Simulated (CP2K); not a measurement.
# SiH4 (silane): r2SCAN/TZV2P-MOLOPT-SCAN-GTH (core potential)

What is the energy change on altering one bond length of SiH4 (silane) at r2SCAN/TZV2P-MOLOPT-SCAN-GTH (core potential)? 

The calculation is run with CP2K 2026.2.

1 further run of the same task is left out (set aside as unsound or not needed).

**What is known from experiment.**

All values here are for the gas-phase molecule and come from reference works, so they suit general comparison rather than fine tests. The Si–H bond length is given as 1.480 ± 0.005 Å [3], with 1.479 Å [1] and 1.481 Å [2] beside it.

The vibrational fundamentals include the symmetric stretch ν₁ (a₁) at 2187.0 cm⁻¹, the antisymmetric stretch ν₃ (t₂) at 2190.6 cm⁻¹ and the bend ν₄ (t₂) at 914.2 cm⁻¹ [7]. Anharmonicity puts the observed stretches roughly 80 cm⁻¹ below harmonic frequencies, far more than the gap between the two.

The standard enthalpy of formation of the gas is 34.3 kJ/mol [4]; another compilation gives 8.2 kcal/mol at 298.15 K [6], which is the same value within rounding. Relative to a static reaction energy from solid silicon and H₂, zero-point motion raises the enthalpy by about 20 kJ/mol, and thermal terms at room temperature lower it by about 10 kJ/mol.

The first ionisation energy is 11.00 ± 0.02 eV [10]. This corresponds to the adiabatic threshold; vertical ionisation lies more than 1 eV higher, because the cation distorts strongly from the tetrahedral shape.

For the Si 2p core level, Rydberg series limits in soft X-ray absorption lie at 107.2 eV (2p₃/₂) and 107.8 eV (2p₁/₂) [9]. The difference of 0.6 eV is the spin-orbit splitting. Photoelectron spectroscopy gives a Si 2p binding energy of 107.1 eV [12], slightly below both limits.

Gas-kinetic measurements give Arrhenius activation energies for hydrogen abstraction. For attack by CF₃ they are 4.9 kcal/mol with SiH₄ and 6.0 kcal/mol with SiD₄; for CH₃ they are 6.9 and 8.2 kcal/mol [8]. Deuteration thus raises the activation energy by 1.1 and 1.3 kcal/mol, in the direction expected from the lower zero-point energy of the Si–D bond. These are fitted rate parameters, not classical barrier heights.

The remaining values are less secure. The bend ν₂ (e) is listed at 974.6 cm⁻¹ [7], a little above the usual value of about 970 cm⁻¹. Stretching frequencies of 2180 cm⁻¹ (symmetric) and 2183 cm⁻¹ (antisymmetric) [1] are old and several cm⁻¹ too low. A formation enthalpy of 30.54 kJ/mol [5] is likewise an older figure, below the now usual 34 kJ/mol. The average dipole polarizability of 5.44 × 10⁻²⁴ cm³ [11] is unusually high, the usual value being about 4.8 × 10⁻²⁴ cm³.

Sources

[1] a printed reference work, on XH stretching frequencies of simple hydrides
[2] a printed reference work, on equilibrium geometries of small hydride molecules
[3] a printed reference work, on bond lengths and angles of inorganic molecules
[4] a printed reference work, on standard thermodynamic data of inorganic substances
[5] a printed reference work, on standard thermochemical data of inorganic and organic substances
[6] a printed reference work, on standard thermochemical properties of inorganic compounds
[7] a printed reference work, on vibrational frequencies of small polyatomic molecules
[8] a printed reference work, on gas-phase hydrogen abstraction by radicals from silanes
[9] a printed reference work, on synchrotron absorption and photoionization spectroscopy of molecules
[10] a printed reference work, on ionisation energies of gas-phase atoms and small molecules
[11] a printed reference work, on average electric dipole polarizabilities of molecules
[12] a printed reference work, on core-level binding energies from photoelectron spectroscopy

This is context; the session makes no direct comparison.

## 1. The structure to begin with

SiH4: 5 atoms, total charge 0, spin state singlet. As SMILES, `[SiH4]`. The shape is that of a PBE0-D4/def2-TZVP optimisation.

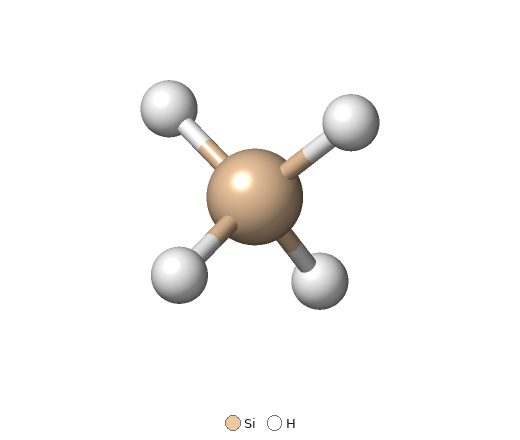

The structure, seen from a chosen angle (silicon light orange, hydrogen white).

## 2. The energy at r2SCAN/TZV2P-MOLOPT-SCAN-GTH (core potential)

File molecule.xyz:

```xyz
5

Si     0.000000     0.000000    -0.000100
H      0.967600    -0.688400     0.890900
H     -1.331000     0.044900     0.656000
H     -0.105100    -0.740300    -1.282600
H      0.468500     1.383800    -0.264200
```

File qs.inp:

```
&GLOBAL
  PROJECT qs
  RUN_TYPE ENERGY
  PRINT_LEVEL MEDIUM
&END

&FORCE_EVAL
  METHOD QS
  &DFT
    BASIS_SET_FILE_NAME BASIS_MOLOPT_UZH
    POTENTIAL_FILE_NAME POTENTIAL_UZH
    &QS
      METHOD GPW
      EPS_DEFAULT 1.0E-10
    &END
    &MGRID
      CUTOFF 550
      REL_CUTOFF 50
      NGRIDS 4
    &END
    &POISSON
      PERIODIC NONE
      POISSON_SOLVER MULTIPOLE
    &END
    &SCF
      SCF_GUESS ATOMIC
      EPS_SCF 1.0E-06
      MAX_SCF 80
      ADDED_MOS 5
      &DIAGONALIZATION
        ALGORITHM STANDARD
      &END
      &MIXING
        METHOD BROYDEN_MIXING
        ALPHA 0.4
        NBUFFER 4
      &END
    &END
    &XC
      &XC_FUNCTIONAL
        &MGGA_X_R2SCAN
        &END
        &MGGA_C_R2SCAN
        &END
      &END
    &END
    &PRINT
      &MOMENTS
        PERIODIC F
        REFERENCE COM
        MAX_MOMENT 1
      &END
      &MO ON
        ENERGIES T
        OCCUPATION_NUMBERS T
        NDIGITS 6
        &EACH
          QS_SCF 0
        &END
        ADD_LAST NUMERIC
      &END
      &HIRSHFELD OFF
      &END
    &END
  &END
  &SUBSYS
    &CELL
      ABC 9.3 9.1 9.2
      PERIODIC NONE
    &END
    &TOPOLOGY
      COORD_FILE_NAME molecule.xyz
      COORD_FILE_FORMAT XYZ
      &CENTER_COORDINATES
      &END
    &END
    &KIND Si
      BASIS_SET TZV2P-MOLOPT-SCAN-GTH-q4
      POTENTIAL GTH-SCAN-q4
    &END
    &KIND H
      BASIS_SET TZV2P-MOLOPT-SCAN-GTH-q1
      POTENTIAL GTH-SCAN-q1
    &END
  &END
&END
```

The run is started by

```bash
OMP_NUM_THREADS=1 cp2k.psmp -i qs.inp > qs.out 2>&1
```

The program printed, cut to the lines that bear on the results:

```text
CP2K| version string:                                       CP2K version 2026.2
[...]
 GLOBAL| Method name                                                        CP2K
[...]
 GLOBAL| Run type                                                         ENERGY
[...]
 DFT| Spin restricted Kohn-Sham (RKS) calculation                            RKS
 DFT| Multiplicity                                                             1
[...]
 DFT| Charge                                                                   0
[...]
 FUNCTIONAL| MGGA_X_R2SCAN:
[...]
 FUNCTIONAL| MGGA_C_R2SCAN:
[...]
 QS| Method:                                                                 GPW
[...]
 QS| Density cutoff [a.u.]:                                                275.0
[...]
 QS| Relative density cutoff [a.u.]:                                        25.0
[...]
                             - Atoms:                                          5
[...]
                             - Spherical basis functions:                     85
[...]
 Number of electrons:                                                          8
[...]
     1 NoMix/Diag. 0.40E+00    2.1     1.22263180        -5.8959417087 -5.90E+00
[...]
    24 Broy./Diag. 0.40E+00    2.6     0.00000032        -6.2828788683  1.46E-07
  *** SCF run converged in    24 steps ***
[...]
  Overlap energy of the core charge distribution:               0.00000004111712
  Self energy of the core charge distribution:                -15.85020020025089
  Core Hamiltonian energy:                                      4.10848847259762
  Hartree energy:                                               8.05097154525110
  Exchange-correlation energy:                                 -2.59213872702018
  Total energy:                                                -6.28287886830523
[...]
                     Mulliken Population Analysis
 #  Atom  Element  Kind  Atomic population                           Net charge
       1     Si       1          3.765416                              0.234584
       2     H        2          1.058870                             -0.058870
       3     H        2          1.058585                             -0.058585
       4     H        2          1.058627                             -0.058627
       5     H        2          1.058501                             -0.058501
 # Total charge                              8.000000                 -0.000000
[...]
  Dipole moment [Debye]
    X= -0.1789643E-02 Y=  0.2630066E-02 Z= -0.2027924E-02  Total=      0.0037726
 ENERGY| Total FORCE_EVAL ( QS ) energy [hartree]             -6.282878868305227
[...]
```

It took 62 s on 1 thread of Arm Neoverse V2, shared host; peak memory 1.5 GiB.

## 3. The distorted shape

File molecule.xyz:

```xyz
5

Si    -0.374786    -1.106999     0.211172
H      0.592814    -1.795399     1.102172
H     -1.705786    -1.062099     0.867272
H     -0.479886    -1.847299    -1.071328
H      0.468500     1.383800    -0.264200
```

File molecule.inp:

```
&GLOBAL
 PROJECT molecule
 RUN_TYPE ENERGY
 PRINT_LEVEL MEDIUM
&END GLOBAL

&FORCE_EVAL
 METHOD Quickstep
 &DFT
  BASIS_SET_FILE_NAME BASIS_MOLOPT_UZH
  POTENTIAL_FILE_NAME POTENTIAL_UZH
  CHARGE 0
  MULTIPLICITY 1
  ! Quickstep
  &QS
   METHOD GPW
   EPS_DEFAULT 1.0E-10
  &END QS
  &MGRID
   CUTOFF 550
   REL_CUTOFF 50
   NGRIDS 4
  &END MGRID
  ! cluster boundary conditions
  &POISSON
   PERIODIC NONE
   POISSON_SOLVER MULTIPOLE
  &END POISSON
  &SCF
   SCF_GUESS ATOMIC
   EPS_SCF 1.0E-06
   MAX_SCF 100
   ADDED_MOS 5
   &DIAGONALIZATION
    ALGORITHM STANDARD
   &END DIAGONALIZATION
   &MIXING
    METHOD BROYDEN_MIXING
    ALPHA 0.2
    NBUFFER 4
   &END MIXING
  &END SCF
  ! exchange and correlation
  &XC
   &XC_FUNCTIONAL
    &MGGA_X_R2SCAN
    &END MGGA_X_R2SCAN
    &MGGA_C_R2SCAN
    &END MGGA_C_R2SCAN
   &END XC_FUNCTIONAL
  &END XC
  &PRINT
   &MOMENTS
    PERIODIC F
    REFERENCE COM
    MAX_MOMENT 1
   &END MOMENTS
   &MO ON
    ENERGIES T
    OCCUPATION_NUMBERS T
    NDIGITS 6
    &EACH
     QS_SCF 0
    &END EACH
    ADD_LAST NUMERIC
   &END MO
   &HIRSHFELD OFF
   &END HIRSHFELD
  &END PRINT
 &END DFT
 ! structure
 &SUBSYS
  ! box in angstrom
  &CELL
   ABC [angstrom] 9.3 10.2 9.2
   PERIODIC NONE
  &END CELL
  &TOPOLOGY
   COORD_FILE_NAME molecule.xyz
   COORD_FILE_FORMAT XYZ
   &CENTER_COORDINATES
   &END CENTER_COORDINATES
  &END TOPOLOGY
  &KIND Si
   BASIS_SET TZV2P-MOLOPT-SCAN-GTH-q4
   POTENTIAL GTH-SCAN-q4
  &END KIND
  &KIND H
   BASIS_SET TZV2P-MOLOPT-SCAN-GTH-q1
   POTENTIAL GTH-SCAN-q1
  &END KIND
 &END SUBSYS
&END FORCE_EVAL
```

The run is started by

```bash
OMP_NUM_THREADS=1 cp2k.psmp -i molecule.inp > molecule.out 2>&1
```

The program printed, cut to the lines that bear on the results:

```text
CP2K| version string:                                       CP2K version 2026.2
[...]
 GLOBAL| Method name                                                        CP2K
[...]
 GLOBAL| Run type                                                         ENERGY
[...]
 DFT| Spin restricted Kohn-Sham (RKS) calculation                            RKS
 DFT| Multiplicity                                                             1
[...]
 DFT| Charge                                                                   0
[...]
 FUNCTIONAL| MGGA_X_R2SCAN:
[...]
 FUNCTIONAL| MGGA_C_R2SCAN:
[...]
 QS| Method:                                                                 GPW
[...]
 QS| Density cutoff [a.u.]:                                                275.0
[...]
 QS| Relative density cutoff [a.u.]:                                        25.0
[...]
                             - Atoms:                                          5
[...]
                             - Spherical basis functions:                     85
[...]
 Number of electrons:                                                          8
[...]
     1 NoMix/Diag. 0.20E+00    2.2     1.12849421        -5.8115128445 -5.81E+00
[...]
    28 Broy./Diag. 0.20E+00    2.7     0.00000049        -6.1604577178 -4.98E-07
  *** SCF run converged in    28 steps ***
[...]
  Overlap energy of the core charge distribution:               0.00000003084744
  Self energy of the core charge distribution:                -15.85020020025089
  Core Hamiltonian energy:                                      3.85865057963430
  Hartree energy:                                               8.27597058883234
  Exchange-correlation energy:                                 -2.44487871684321
  Total energy:                                                -6.16045771778003
[...]
  Dipole moment [Debye]
    X= -0.4904052E+00 Y= -0.1423242E+01 Z=  0.2742463E+00  Total=      1.5301397
 ENERGY| Total FORCE_EVAL ( QS ) energy [hartree]             -6.160457717780032
[...]
```

Wall time 74 s (1 thread of Arm Neoverse V2, shared host); peak memory 1.6 GiB.

## 4. Outcome

At r2SCAN/TZV2P-MOLOPT-SCAN-GTH (core potential):

| quantity | value |
| --- | --- |
| first shape: total energy | -6.28288 Eh |
| first shape: dipole moment | 0.00 D |
| first shape: HOMO energy | -8.86 eV |
| first shape: LUMO energy | 1.04 eV |
| first shape: HOMO–LUMO gap | 9.91 eV |
| distorted shape: total energy | -6.16046 Eh |
| distorted shape: dipole moment | 1.53 D |
| distorted shape: HOMO energy | -6.54 eV |
| distorted shape: LUMO energy | -3.47 eV |
| distorted shape: HOMO–LUMO gap | 3.07 eV |
| energy change with the Si1–H5 bond stretched from 1.485 to 2.672 Å | 3.331 eV |

**Reading.** One bond (distorted shape) is far stretched, which a spin-restricted single reference describes badly; a broken-symmetry solution may lie lower. With the Si1–H5 bond stretched from 1.485 to 2.672 Å the energy rises by 3.33 eV (321 kJ/mol). The first shape isn't relaxed at this level, so the change isn't measured from a minimum. A restricted reference can't describe the breaking bond well at this length.
